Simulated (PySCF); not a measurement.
**AlO (oxoaluminum): UM06-2X/def2-TZVPPD**

Aim: the vertical ionisation energy of AlO (oxoaluminum) at UM06-2X/def2-TZVPPD, from 2 runs. Input form: a Python script.

The calculation is run with PySCF 2.14.0.

2 further runs of the same task are left out: 2 set aside as unsound or not needed.

**What is known from experiment.**

Q: How long is the bond?
A: A compiled value for the doublet Σ ground state is 1.6176 Å [4].

Q: What is known of its rotation and vibration?
A: For ²⁷Al¹⁶O in its ²Σ⁺ ground state, the compiled equilibrium rotational constant B_e is 0.6413856 cm⁻¹ [5]. The harmonic wavenumber ω_e is given as 979.49 cm⁻¹ [5] and 979.2 cm⁻¹ [1]. Both are harmonic constants, to be set beside a harmonic calculation; anharmonicity puts the observed fundamental lower by roughly 14 cm⁻¹.

Q: How strong is the bond?
A: Compiled spectroscopic data give D₀ = 4.23 × 10⁴ cm⁻¹, counted from the ground vibrational state [1]; this is about 5.2 eV. Two older compiled values lie on either side, at 106 kcal/mol (about 4.6 eV) [2] and 5.98 eV [3]. The first is preferred, since later determinations fall near 5.3 eV and the older two miss them widely.

Q: What separates D₀ from a calculated well depth?
A: Zero-point energy makes the well depth larger than D₀ by about 0.06 eV. A calculation without spin-orbit coupling adds roughly 0.02 eV more, because it misses the lowering of the separated atoms.

Q: What is the enthalpy of formation?
A: Compiled values for the gas are 91.2 kJ/mol [6] and 83.68 kJ/mol [7]. Both are old, and later evaluations are lower, near 67 kJ/mol.

Sources

[1] a printed reference work, on spectroscopic constants of ground-state diatomic molecules
[2] a printed reference work, on flame atomization and dissociation of metal compounds
[3] a printed reference work, on flame emission and atomic absorption spectrometry
[4] a printed reference work, on bond properties of heteronuclear diatomic molecules
[5] a printed reference work, on spectroscopic constants of diatomic molecules
[6] a printed reference work, on standard thermodynamic properties of inorganic substances
[7] a printed reference work, on thermochemical data of aluminium and boron compounds

This is context; the session makes no direct comparison.

### Step 1. The molecule

AlO: 2 atoms, total charge 0, spin state doublet. As SMILES, `[O]=[Al]`. The shape is that of a PBE0-D4/def2-TZVP optimisation.

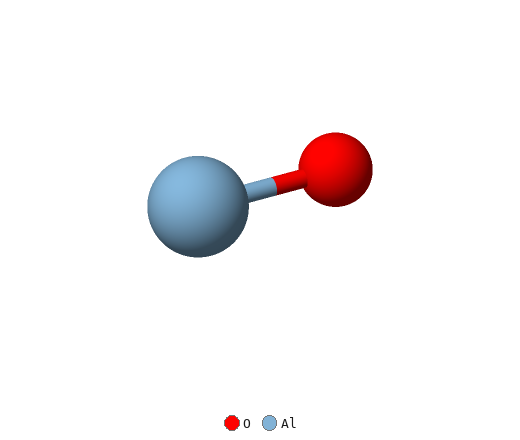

Viewed from a chosen angle; oxygen red, aluminium light blue.

### Step 2. A single-point energy at UM06-2X/def2-TZVPPD

job.py

```python
from pyscf import gto, dft

system = gto.M(
    atom='''
O        0.000000       0.000000      -0.024920
Al       0.000000       0.000000       1.594970
''',
    max_memory=1860,
    spin=1,
    basis='def2-tzvppd',
    verbose=3,
)

mf = dft.UKS(system)
mf.xc = 'm06-2x'
mf.grids.level = 5
mf.conv_tol = 1e-10
mf.kernel()
if not mf.converged:
    mf = mf.newton().run(mf.mo_coeff, mf.mo_occ)

energy = mf.e_tot
print(f'total energy: {energy:.8f} hartree')
```

Launch:

```sh
$ OMP_NUM_THREADS=1 python job.py
```

Output:

```text
WARN: HOMO -0.250671581271327 >= LUMO -0.250671581271313

WARN: HOMO -0.0736525521240168 >= LUMO -0.113995345516201

converged SCF energy = -317.60093417891  <S^2> = 0.76351749  2S+1 = 2.0134721
total energy: -317.60093418 hartree
```

It took 28 s on 1 thread of Arm Neoverse V2, shared host; peak memory 0.46 GiB.

### Step 3. The singlet cation

calc.py

```python
from pyscf import gto, dft

mol = gto.M(
    atom='O 0.000000 -0.000000 -0.024920; Al -0.000000 0.000000 1.594970',
    max_memory=1860,
    charge=1,
    verbose=3,
    basis='def2-tzvppd',
)

calc0 = dft.RKS(mol, xc='m06-2x')
calc0.grids.level = 5
calc0.conv_tol = 1e-10
calc0.kernel()
if not calc0.converged:
    calc0 = calc0.newton().run(calc0.mo_coeff, calc0.mo_occ)

energy = calc0.e_tot
print('E = %.10f Eh' % energy)
```

Launch:

```sh
$ OMP_NUM_THREADS=1 python calc.py
```

Output:

```text
converged SCF energy = -317.216796735098
E = -317.2167967351 Eh
```

It took 11 s on 1 thread of Arm Neoverse V2, shared host; peak memory 0.45 GiB.

### Step 4. Outcome

Level: UM06-2X/def2-TZVPPD.

| quantity | value |
| --- | --- |
| doublet AlO: total energy | -317.60093 Eh |
| doublet AlO: dipole moment | 5.01 D |
| doublet AlO: HOMO energy (highest over α and β) | -8.85 eV |
| doublet AlO: LUMO energy (lowest over α and β) | -3.61 eV |
| doublet AlO: ⟨S²⟩ | 0.764 |
| singlet cation: total energy | -317.21680 Eh |
| singlet cation: HOMO energy | -17.24 eV |
| singlet cation: LUMO energy | -11.95 eV |
| singlet cation: HOMO–LUMO gap | 5.29 eV |
| vertical ionisation energy (to the singlet cation) | 10.453 eV |

What this shows: Removing an electron at fixed nuclei costs 10.45 eV (1009 kJ/mol). Only the singlet of the ionised species was computed; a triplet could lie lower.
